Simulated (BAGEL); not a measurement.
# CASPT2(10,8)/6-31G(d) (density fitting with cc-pvqz-jkfit, spherical functions) run of As2 (SMILES [As]#[As])

Aim: the energy change on altering one bond length of As2 at CASPT2(10,8)/6-31G* (density fitting with cc-pvqz-jkfit, spherical functions), from 2 runs. 

The calculation is run with BAGEL 1.2.2.

4 further runs of the same task are left out: 4 set aside as unsound or not needed.

**Experimental background.**

The values describe the free arsenic dimer and come from reference works. For the ground state, X ¹Σg⁺, the compiled equilibrium bond length is 2.103 Å [1] and the compiled harmonic frequency ωe is 429.6 cm⁻¹ [1]. Both refer to the minimum of the potential curve, so a computed bond length and harmonic frequency can be set directly beside them.

The dissociation energy is given as 3.96 eV [1], 91 kcal/mol [3] and 91.6 kcal/mol [4], the last being an old compiled value. The three agree to within 1 kcal/mol, but reference works often draw on the same measurements, so this need not be independent confirmation. The energy is that of breaking the whole triple bond, and the separated atoms have to be computed in their spin-polarised quartet ground state.

The first ionisation potential is compiled as 9.69 eV [2]. It is a difference in total energy between cation and molecule, not an orbital energy.

The enthalpy of formation of the gas from the elements is listed as 53.30 kcal/mol at 0 K [5] and 53.1 kcal/mol at 298.15 K [5]. These are old values and later evaluations are lower, so neither is a sound benchmark. The comparison would also test the description of solid arsenic, the reference state, as much as that of the molecule.

Sources

[1] a printed reference work, on molecular orbitals and spectroscopic parameters of dimers
[2] a printed reference work, on ionic radii, ionisation potentials and electron affinities
[3] a printed reference work, on polar covalent bond energies of small molecules
[4] a printed reference work, on covalent bond energies and electronegativity of elements
[5] a printed reference work, on standard thermochemical data for arsenic and barium compounds

The runs below aren't set against these values.

## Step 1: Starting point

As2 has 2 atoms, charge 0, and is taken as a singlet. SMILES: `[As]#[As]`. The shape is that of a PBE0-D4/def2-TZVP optimisation.

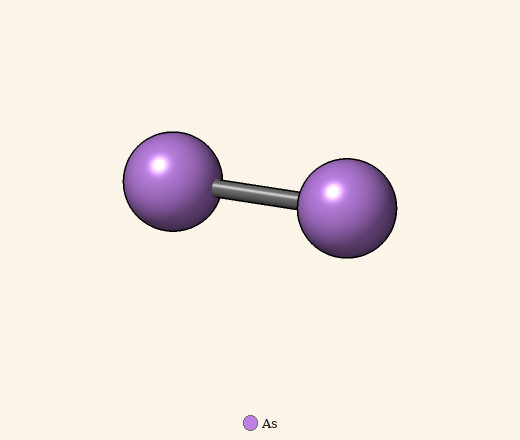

Viewed from a chosen angle; arsenic purple.

## Step 2: The energy at CASPT2(10,8)/6-31G(d) (density fitting with cc-pvqz-jkfit, spherical functions)

The input, caspt2.json:

```json
{ "bagel": [

{
  "title": "molecule",
  "basis": "6-31gs.json",
  "df_basis": "cc-pvqz-jkfit",
  "angstrom": true,
  "geometry": [
    { "atom": "As", "xyz": [    0.000000,    0.000000,    0.002480 ] },
    { "atom": "As", "xyz": [    0.000000,    0.000000,    2.091490 ] }
  ]
},
{ "title": "hf" },
{ "title": "casscf", "nstate": 1, "nact": 8, "nclosed": 28, "maxiter": 200, "natocc": true },
{ "title": "print", "file": "orbitals.molden", "orbitals": true },
{ "title": "smith", "method": "caspt2", "ms": true, "xms": true, "sssr": true, "shift": 0.0, "ncore": 18 }

]}
```

The basis set 6-31G* is read from a file made from the Basis Set Exchange's data (not shown).

Started as:

```
BAGEL_NUM_THREADS=1 BAGEL caspt2.json > caspt2.out
```

Output:

```text
* using 1 threads per process

  ===============================================================
  ===============================================================

  *** Geometry ***

  { "atom" : "As", "xyz" : [      0.000000,      0.000000,      0.004687 ] },
  { "atom" : "As", "xyz" : [      0.000000,      0.000000,      3.952343 ] },

  Number of auxiliary basis functions:      436

  Since a DF basis is specified, we compute 2- and 3-index integrals:
    o Being stored without compression. Storage requirement is 0.014 GB

  Number of basis functions:       64
  Number of electrons      :       66

    * METHOD: MOLECULE                             0.20

  *** RHF ***

  === Nuclear Repulsion ===
   275.8598486458

      * DIIS with orbital gradients will be used.

  === RHF iteration (6-31gs.json) ===
      0      -4467.80101124          0.00558672           0.04
      1      -4467.81441696          0.00312698           0.04
      2      -4467.81651067          0.00050086           0.04
      3      -4467.81680958          0.00009017           0.04
      4      -4467.81681587          0.00000969           0.04
      5      -4467.81681594          0.00000162           0.04
      6      -4467.81681594          0.00000043           0.04
      7      -4467.81681594          0.00000008           0.04
      8      -4467.81681594          0.00000001           0.04
      9      -4467.81681594          0.00000000           0.04
    * SCF iteration converged.

    * Permanent dipole moment:
           (    0.000000,     0.000000,    -0.000000) a.u.

    * METHOD: HF                                   0.53

  ---------------------------
      CASSCF calculation
  ---------------------------

    * nstate   :      1
    * nclosed  :     28
    * nact     :      8
    * nvirt    :     28
  === CASSCF iteration (6-31gs.json) ===

    * Using the second-order algorithm

      0  0     -4467.87715872     2.88e-03      0.04

      1  0     -4467.90723045     7.05e-04      0.25

      2  0     -4467.90992368     7.98e-05      0.23

      3  0     -4467.90994562     1.57e-05      0.25

      4  0     -4467.90994634     3.63e-06      0.25

      5  0     -4467.90994638     8.44e-07      0.25

      6  0     -4467.90994638     1.94e-07      0.25

      7  0     -4467.90994638     4.45e-08      0.25

      8  0     -4467.90994638     1.02e-08      0.23

      9  0     -4467.90994638     2.31e-09      0.22

    * Second-order optimization converged. *

     guess   0:   closed 11111...             open ........

  === FCI iteration ===

      0  0     -4467.81483572     5.34e-03      0.00
      1  0     -4467.89310573     2.40e-03      0.00
      2  0     -4467.90810324     7.64e-04      0.00
      3  0     -4467.90979293     2.37e-04      0.00
      4  0     -4467.90992751     9.05e-05      0.00
      5  0     -4467.90994448     3.01e-05      0.00
      6  0     -4467.90994620     9.26e-06      0.00
      7  0     -4467.90994637     2.34e-06      0.00
      8  0     -4467.90994638     5.18e-07      0.00
      9  0     -4467.90994638     1.52e-07      0.00
     10  0     -4467.90994638     5.36e-08      0.00
     11  0     -4467.90994638     1.78e-08      0.00
     12  0     -4467.90994638     4.70e-09      0.00
     13  0     -4467.90994638     1.15e-09      0.00
     14  0     -4467.90994638     2.49e-10      0.00
     15  0     -4467.90994638     1.13e-10      0.00
     16  0 *   -4467.90994638     3.73e-11      0.00

     * ci vector, state   0, <S^2> = -0.0000
       22222...    -0.9389075881
       2222.2..     0.1632321558
       222.2.2.     0.1632321558
       222abab.    -0.0933163614
       222baba.    -0.0933163614
       22.22..2     0.0566232134
       222baab.    -0.0545449501
       222abba.    -0.0545449501
       222..22.    -0.0524268169
       22ab2.ab    -0.0516503343
       22ba2.ba    -0.0516503343
       22b2ab.a     0.0516503343
       22a2ba.b     0.0516503343
       2.2222..     0.0507014395
       2.222.2.     0.0507014395

    * METHOD: CASSCF                               2.33

    * METHOD: PRINT                                0.01

  === SMITH program ===

    * freezing 18 orbitals

    * Approximate memory requirement for SMITH calulation per MPI process:
      o Storage requirement for T-amplitude, lambda, and residual is 0.00 GB
      o Storage requirement for MO integrals is 0.00 GB
    * Calculating and saving rdm4f

    * Zeroth order energy : state  0       -4.8600465048

    * CASPT2 iteration is performed using redundant basis

      ---- iteration ----

        0    -0.43418527     0.00364115      0.09
        1    -0.43472063     0.00026403      0.09
        2    -0.43472591     0.00002099      0.09
        3    -0.43472594     0.00000246      0.09
        4    -0.43472594     0.00000024      0.09

      -------------------

    * CASPT2 energy : state  0    -4468.3446723152
        reference weight              0.9085470949

    * METHOD: SMITH                                1.40

  ===============================================================
```

Wall time 4.8 s (1 thread of Arm Neoverse V1, shared host); peak memory 0.23 GiB.

## Step 3: The distorted shape, same level

The input, job.json:

```json
{ "bagel" : [

{
  "title" : "molecule",
  "basis" : "6-31gs.json",
  "df_basis" : "cc-pvqz-jkfit",
  "angstrom" : "true",
  "geometry" : [
    { "atom" : "As", "xyz" : [    0.000000,    0.000000,   -0.624210 ] },
    { "atom" : "As", "xyz" : [    0.000000,    0.000000,    2.091490 ] }
  ]
},
{ "title" : "hf" },
{ "title" : "casscf", "nstate" : 1, "nact" : 8, "nclosed" : 28, "maxiter" : 200, "natocc" : "true" },
{ "title" : "print", "file" : "orbitals.molden", "orbitals" : "true" },
{ "title" : "smith", "method" : "caspt2", "ms" : "true", "xms" : "true", "sssr" : "true", "shift" : 0.0, "ncore" : 18 }

]}
```

The basis set 6-31G* is read from a file made from the Basis Set Exchange's data (not shown).

Started as:

```
BAGEL_NUM_THREADS=1 BAGEL job.json > job.out
```

Output:

```text
* using 1 threads per process

  ===============================================================
  ===============================================================

  *** Geometry ***

  { "atom" : "As", "xyz" : [      0.000000,      0.000000,     -1.179586 ] },
  { "atom" : "As", "xyz" : [      0.000000,      0.000000,      3.952343 ] },

  Number of auxiliary basis functions:      436

  Since a DF basis is specified, we compute 2- and 3-index integrals:
    o Being stored without compression. Storage requirement is 0.014 GB

  Number of basis functions:       64
  Number of electrons      :       66

    * METHOD: MOLECULE                             0.21

  *** RHF ***

  === Nuclear Repulsion ===
   212.2008993702

      * DIIS with orbital gradients will be used.

  === RHF iteration (6-31gs.json) ===
      0      -4467.67708743          0.00470070           0.06
      1      -4467.68603789          0.00257276           0.06
      2      -4467.68747901          0.00043870           0.06
      3      -4467.68774270          0.00006449           0.06
      4      -4467.68774651          0.00001070           0.06
      5      -4467.68774660          0.00000120           0.06
      6      -4467.68774660          0.00000018           0.06
      7      -4467.68774660          0.00000007           0.06
      8      -4467.68774660          0.00000001           0.06
      9      -4467.68774660          0.00000000           0.06
    * SCF iteration converged.

    * Permanent dipole moment:
           (   -0.000000,     0.000000,    -0.000000) a.u.

    * METHOD: HF                                   0.71

  ---------------------------
      CASSCF calculation
  ---------------------------

    * nstate   :      1
    * nclosed  :     28
    * nact     :      8
    * nvirt    :     28
  === CASSCF iteration (6-31gs.json) ===

    * Using the second-order algorithm

      0  0     -4467.82871570     4.75e-03      0.07

      1  0     -4467.85575737     4.96e-04      0.70

      2  0     -4467.85606833     8.13e-05      0.40

      3  0     -4467.85607188     1.61e-05      0.70

      4  0     -4467.85607200     3.09e-06      0.69

      5  0     -4467.85607200     5.92e-07      0.67

      6  0     -4467.85607200     1.13e-07      0.66

      7  0     -4467.85607200     2.15e-08      0.36

      8  0     -4467.85607200     4.11e-09      0.62

    * Second-order optimization converged. *

     guess   0:   closed 1111....             open ....1.1.

  === FCI iteration ===

      0  0     -4467.67351838     4.03e-03      0.00
      1  0     -4467.73772074     1.69e-03      0.00
      2  0     -4467.74925720     5.60e-04      0.00
      3  0     -4467.74997558     4.24e-04      0.00
      4  0     -4467.75084166     2.80e-04      0.00
      5  0     -4467.75185894     5.05e-04      0.00
      6  0     -4467.75402494     4.93e-04      0.00
      7  0     -4467.75506437     1.87e-04      0.00
      8  0     -4467.75517528     5.03e-05      0.00
      9  0     -4467.75518430     1.53e-05      0.00
     10  0     -4467.75518504     9.38e-06      0.00
     11  0     -4467.75518531     4.65e-06      0.00
     12  0     -4467.75518540     2.18e-06      0.00
     13  0     -4467.75518541     1.00e-06      0.00
     14  0     -4467.75518541     7.57e-07      0.00
     15  0     -4467.75518542     3.98e-07      0.00
     16  0     -4467.75518542     2.87e-07      0.00
     17  0     -4467.75518542     1.56e-07      0.00
     18  0     -4467.75518542     8.54e-08      0.00
     19  0     -4467.75518542     4.01e-08      0.00
    ** throwing out 1 trial vectors **
     20  0     -4467.75518542     1.59e-08      0.00
    ** throwing out 1 trial vectors **
     21  0     -4467.75518542     7.15e-09      0.00
    ** throwing out 1 trial vectors **
     22  0     -4467.75518542     3.59e-09      0.00
    ** throwing out 1 trial vectors **
     23  0     -4467.75518542     7.00e-07      0.00
    ** throwing out 1 trial vectors **
     24  0     -4467.84002805     1.87e-03      0.00
    ** throwing out 1 trial vectors **
     25  0     -4467.85225442     7.69e-04      0.00

    ** throwing out 1 trial vectors **
     26  0     -4467.85500567     4.14e-04      0.00
    ** throwing out 1 trial vectors **
     27  0     -4467.85581555     2.48e-04      0.00
    ** throwing out 1 trial vectors **
     28  0     -4467.85603619     1.13e-04      0.00
    ** throwing out 1 trial vectors **
     29  0     -4467.85606369     5.18e-05      0.00
    ** throwing out 1 trial vectors **
     30  0     -4467.85607091     1.78e-05      0.00
    ** throwing out 1 trial vectors **
     31  0     -4467.85607181     7.33e-06      0.00
    ** throwing out 1 trial vectors **
     32  0     -4467.85607196     3.42e-06      0.00
    ** throwing out 1 trial vectors **
     33  0     -4467.85607199     1.65e-06      0.00
    ** throwing out 1 trial vectors **
     34  0     -4467.85607200     7.33e-07      0.00
    ** throwing out 1 trial vectors **
     35  0     -4467.85607200     3.53e-07      0.00
    ** throwing out 1 trial vectors **
     36  0     -4467.85607200     2.04e-07      0.00
    ** throwing out 1 trial vectors **
     37  0     -4467.85607200     1.15e-07      0.00
    ** throwing out 1 trial vectors **
     38  0     -4467.85607200     5.89e-08      0.00
    ** throwing out 1 trial vectors **
     39  0     -4467.85607200     2.89e-08      0.00
    ** throwing out 1 trial vectors **
     40  0     -4467.85607200     1.19e-08      0.00
    ** throwing out 1 trial vectors **
     41  0     -4467.85607200     5.12e-09      0.00
    ** throwing out 1 trial vectors **
     42  0     -4467.85607200     1.85e-09      0.00
    ** throwing out 1 trial vectors **
     43  0     -4467.85607200     6.25e-10      0.00
    ** throwing out 1 trial vectors **
     44  0     -4467.85607200     2.75e-10      0.00
    ** throwing out 1 trial vectors **
     45  0     -4467.85607200     1.04e-10      0.00
    ** throwing out 1 trial vectors **
     46  0 *   -4467.85607200     5.00e-11      0.00

     * ci vector, state   0, <S^2> = 0.0000
       22222...     0.7833082240
       222.2.2.    -0.3031951396
       2222.2..    -0.3031951396
       222abba.    -0.1598038980
       222baab.    -0.1598038980
       222..22.     0.1597888123
       222abab.    -0.1269105889
       222baba.    -0.1269105889
       22.22..2    -0.1124143148
       22b2ab.a    -0.0769474765
       22a2ba.b    -0.0769474765
       22ba2.ba    -0.0769474765
       22ab2.ab    -0.0769474765
       22.2.2.2     0.0669905004
       22..2.22     0.0669905004
       22ab2.ba    -0.0629156092
       22ba2.ab    -0.0629156092
       22b2aa.b    -0.0629156092
       22a2bb.a    -0.0629156092
       22...222    -0.0583751307

    * METHOD: CASSCF                               5.09

    * METHOD: PRINT                                0.01

  === SMITH program ===

    * freezing 18 orbitals

    * Approximate memory requirement for SMITH calulation per MPI process:
      o Storage requirement for T-amplitude, lambda, and residual is 0.00 GB
      o Storage requirement for MO integrals is 0.00 GB
    * Calculating and saving rdm4f

    * Zeroth order energy : state  0       -4.2459348696

    * CASPT2 iteration is performed using redundant basis

      ---- iteration ----

        0    -0.43539832     0.00233943      0.11
        1    -0.43567105     0.00011729      0.11
        2    -0.43567257     0.00000818      0.11
        3    -0.43567258     0.00000062      0.11

      -------------------

    * CASPT2 energy : state  0    -4468.2917445828
        reference weight              0.9008829964

    * METHOD: SMITH                                1.52

  ===============================================================
```

It took 7.8 s on 1 thread of Arm Neoverse V1, shared host; peak memory 0.22 GiB.

## Step 4: What came out

Level: CASPT2(10,8)/6-31G* (density fitting with cc-pvqz-jkfit, spherical functions), 18 core orbitals frozen.

| quantity | value |
| --- | --- |
| first shape: total energy | -4468.34467 Eh |
| distorted shape: total energy | -4468.29174 Eh |
| energy change with the As1–As2 bond stretched from 2.089 to 2.716 Å | 1.440 eV |

With the As1–As2 bond stretched from 2.089 to 2.716 Å the energy rises by 1.44 eV (33 kcal/mol). The first shape isn't relaxed at this level, so the change isn't measured from a minimum.
